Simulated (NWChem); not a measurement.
**AsH3 (SMILES [H][As]([H])[H]): dlDF/jorge-DZP-DKH (DKH2, SMD carbon tetrachloride)**

Aim: the energy difference between two shapes of AsH3 at dlDF/jorge-DZP-DKH (DKH2, SMD carbon tetrachloride), from 2 runs. 

Program for the calculation: NWChem 7.3.0.

5 further runs of the same task are left out: 3 that didn't finish, 2 set aside as unsound or not needed.

**Experimental background.**

The values below, all compiled in reference works, refer to gaseous AsH₃ unless AsD₃ is named. The equilibrium As–H distance from microwave and infrared spectroscopy is 1.511 Å, with an equilibrium H–As–H angle of 92.1° [7]; this geometry is the direct counterpart of an optimised structure. Other compiled distances are 152 pm [6] and 1.5192 ± 0.002 Å, the latter being the lower end of a reported range [5]. Other values for the angle are 91.8° [8] and 91.6° [9]. A rotational constant of 3.723 cm⁻¹ is also listed [15], but it is an old value and lies below the usual B₀, near 3.75 cm⁻¹. The dipole moment is given as 0.22 D [13], which agrees with the usual value, and as 0.20 D [14], which is slightly low. The ⁷⁵As quadrupole coupling constant e²Qq is −160.1 ± 0.4 MHz in AsH₃ and −165.9 ± 0.4 MHz in AsD₃ [13]. Both are old values, and later work on AsH₃ gives a magnitude larger by roughly 2 to 3 MHz, well outside the quoted uncertainty.

The fundamentals of AsH₃ are listed as ν₁ = 2116, ν₂ = 905, ν₃ = 2123 and ν₄ = 1003 cm⁻¹ [13]. A second set, from infrared and Raman spectra of the gas, has ν₁ = 2122, ν₂ = 906 and ν₄ = 1005 cm⁻¹ [12]. For ν₁ the lower value is the closer to modern work, while both values of ν₄ are a few cm⁻¹ too high. For AsD₃ the fundamentals are ν₁ = 1523, ν₂ = 660, ν₃ = 1529 and ν₄ = 714 cm⁻¹ [13]. Anharmonicity matters most for the stretches: harmonic frequencies should lie above the observed ones by roughly 90 cm⁻¹ in AsH₃ and by about half as much in AsD₃. Ultraviolet photoelectron spectroscopy gives two sets of energies for ionisation from the 2a₁ orbital, which leaves the ion in its ²A₁ state. The adiabatic values are 9.89 ± 0.01 and 10.06 ± 0.03 eV, and the vertical ones 10.51 ± 0.01 and 10.58 ± 0.02 eV [11]. The adiabatic pair thus differs by 0.17 eV, far more than the stated uncertainties. For the ²E ion state the adiabatic and vertical energies are 11.9 ± 0.1 and 12.9 ± 0.1 eV [11]. The ultraviolet absorption of the neutral molecule has a maximum at 183 nm [10]. The enthalpy of formation from the elements at 298 K is 15.88 kcal/mol [1], also given as 15.9 kcal/mol [2]; at 0 K it is 17.70 kcal/mol [3]. The standard molar entropy at 298.15 K is 222.78 J/(mol K) [4]. The dissociation energy of the H₂As–H bond is listed as 319.2 kJ/mol [10], which is best read as a bond enthalpy near room temperature. A static well depth would be higher by roughly 20 kJ/mol, mainly because zero-point energy is lost when the bond breaks.

Sources

[1] a printed reference work, on standard thermochemical properties of inorganic compounds
[2] a printed reference work, on standard thermodynamic properties of elements and inorganic compounds
[3] a printed reference work, on standard thermochemical data for arsenic and barium compounds
[4] a printed reference work, on thermodynamic functions of common elements and compounds
[5] a printed reference work, on bonding and structure of organoarsenic and organoantimony compounds
[6] a printed reference work, on bonding and hybridisation in main-group hydrides
[7] a printed reference work, on gas-phase structures of small inorganic molecules
[8] a printed reference work, on bond lengths and angles of gas-phase molecules
[9] a printed reference work, on XH stretching frequencies of simple hydrides
[10] a printed reference work, on structure and properties of AH3 type molecules
[11] a printed reference work, on ultraviolet photoelectron ionization energies of small molecules
[12] a printed reference work, on spectroscopy and analysis of organoarsenic and related compounds
[13] a printed reference work, on properties of arsenic, antimony and bismuth trihydrides
[14] a printed reference work, on dipole moments and liquid properties of inorganic substances
[15] a printed reference work, on rotational constants and geometries of four-atomic molecules

This is context; the session makes no direct comparison.

**1. Starting point**

AsH3 has 4 atoms, charge 0, and is taken as a singlet. SMILES: `[H][As]([H])[H]`. Geometry: a GFN2-xTB relaxation, a rough one for these elements and not checked as a minimum.

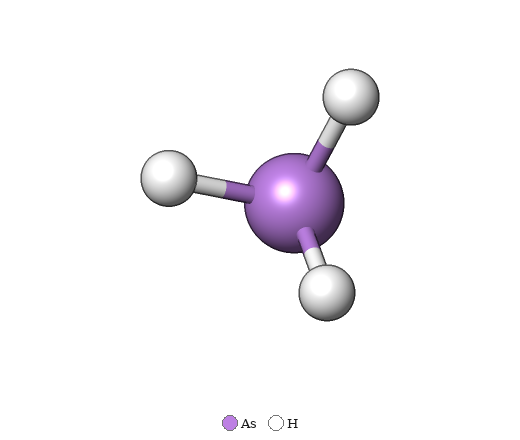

Viewed from a chosen angle; arsenic purple, hydrogen white.

**2. A single-point energy at dlDF/jorge-DZP-DKH (DKH2, SMD carbon tetrachloride)**

The input, ash3.nw:

```
start ash3
title "AsH3"
memory stack 880 mb heap 220 mb global 1100 mb

geometry units angstroms noautosym nocenter noautoz
As      -0.004370       0.005540       0.655970
H        1.216520      -0.029700      -0.207950
H       -0.582780       1.061080      -0.232340
H       -0.629370      -1.036930      -0.215680
end

basis spherical bse
* library jorge-DZP-DKH
end

relativistic
douglas-kroll dkh
end

cosmo
do_cosmo_smd true
solvent carbntet
end

dft
xc dldf
grid medium
direct
maxiter 150
end

task dft energy
```

Run with:

```bash
$ nwchem ash3.nw > ash3.out
```

The log of the run:

```text
[...]
          Wavefunction type:  closed shell.
          No. of atoms     :     4
          No. of electrons :    36
[...]
          Charge           :     0
          Spin multiplicity:     1
[...]
          AO basis - number of functions:    58
[...]
              XC Information
              --------------
                         dlDF Method XC Functional
                     Hartree-Fock (Exact) Exchange  0.614
                          dlDF Exchange Functional  0.386
                        dlDF Correlation Potential  1.000
[...]
 d= 0,ls=0.0,diis     1  -2264.6194065599 -2.30D+03  6.61D-03  2.42D+01     3.2
[...]
 d= 0,ls=0.0,diis     5  -2264.6448323077 -4.34D-08  3.16D-06  1.05D-08    18.7
         Total DFT energy =    -2264.644832307689
      One electron energy =    -3219.437980264883
           Coulomb energy =     1007.043778622177
    Exchange-Corr. energy =      -87.892921506226
 Nuclear repulsion energy =       35.776760862633
             COSMO energy =       -0.134470021390
[...]
```

Run time: 20 s. Hardware: 1 thread of Intel Xeon Platinum 8275CL at 3.00GHz (Skylake/Cascade Lake), shared host; peak memory 0.11 GiB.

**3. The distorted shape at the same level**

The input, mymol.nw:

```
START mymol
memory 2200 mb
charge 0
GEOMETRY units angstrom noautosym nocenter
 zmatrix
   As
   H 1 1.515353
   H 1 1.457177 2 81.72485
   H 1 1.554197 3 87.78306 2 -89.00227
 end
END
BASIS "ao basis" spherical bse
 * library jorge-DZP-DKH
END
RELATIVISTIC
 douglas-kroll dkh
END
COSMO
 do_cosmo_smd true
 solvent carbntet
END
DFT
 xc dldf
 mult 1
 grid medium
 direct
 iterations 150
 print medium
END
TASK dft energy
```

Run with:

```bash
$ nwchem mymol.nw > mymol.out
```

The log of the run:

```text
[...]
          Wavefunction type:  closed shell.
          No. of atoms     :     4
          No. of electrons :    36
[...]
          Charge           :     0
          Spin multiplicity:     1
[...]
          AO basis - number of functions:    58
[...]
              XC Information
              --------------
                         dlDF Method XC Functional
                     Hartree-Fock (Exact) Exchange  0.614
                          dlDF Exchange Functional  0.386
                        dlDF Correlation Potential  1.000
[...]
 d= 0,ls=0.0,diis     1  -2264.6152855969 -2.30D+03  6.58D-03  2.42D+01     3.1
[...]
 d= 0,ls=0.0,diis     5  -2264.6399392800 -5.74D-08  3.23D-06  1.40D-08    18.6
         Total DFT energy =    -2264.639939280029
      One electron energy =    -3218.863086567373
           Coulomb energy =     1006.728489544533
    Exchange-Corr. energy =      -87.882751344807
 Nuclear repulsion energy =       35.515872849357
             COSMO energy =       -0.138463761740
[...]
```

Run time: 19 s. Hardware: 1 thread of Intel Xeon Platinum 8275CL at 3.00GHz (Skylake/Cascade Lake), shared host; peak memory 0.12 GiB.

**4. Summary of results**

Level: dlDF/jorge-DZP-DKH (DKH2, SMD carbon tetrachloride).

| quantity | value |
| --- | --- |
| first shape: total energy | -2264.64483 Eh |
| first shape: dipole moment | 0.07 D |
| first shape: HOMO energy | -9.77 eV |
| first shape: LUMO energy | 1.89 eV |
| first shape: HOMO–LUMO gap | 11.66 eV |
| first shape: solvent term in the energy | -1.3 kJ/mol |
| distorted shape: total energy | -2264.63994 Eh |
| distorted shape: dipole moment | 0.28 D |
| distorted shape: HOMO energy | -9.98 eV |
| distorted shape: LUMO energy | 1.61 eV |
| distorted shape: HOMO–LUMO gap | 11.59 eV |
| distorted shape: solvent term in the energy | -1.0 kJ/mol |
| energy change with the atoms displaced | 0.133 eV |

In words: With the atoms displaced the energy rises by 0.13 eV (3.1 kcal/mol). The first shape isn't relaxed at this level, so the change isn't measured from a minimum.
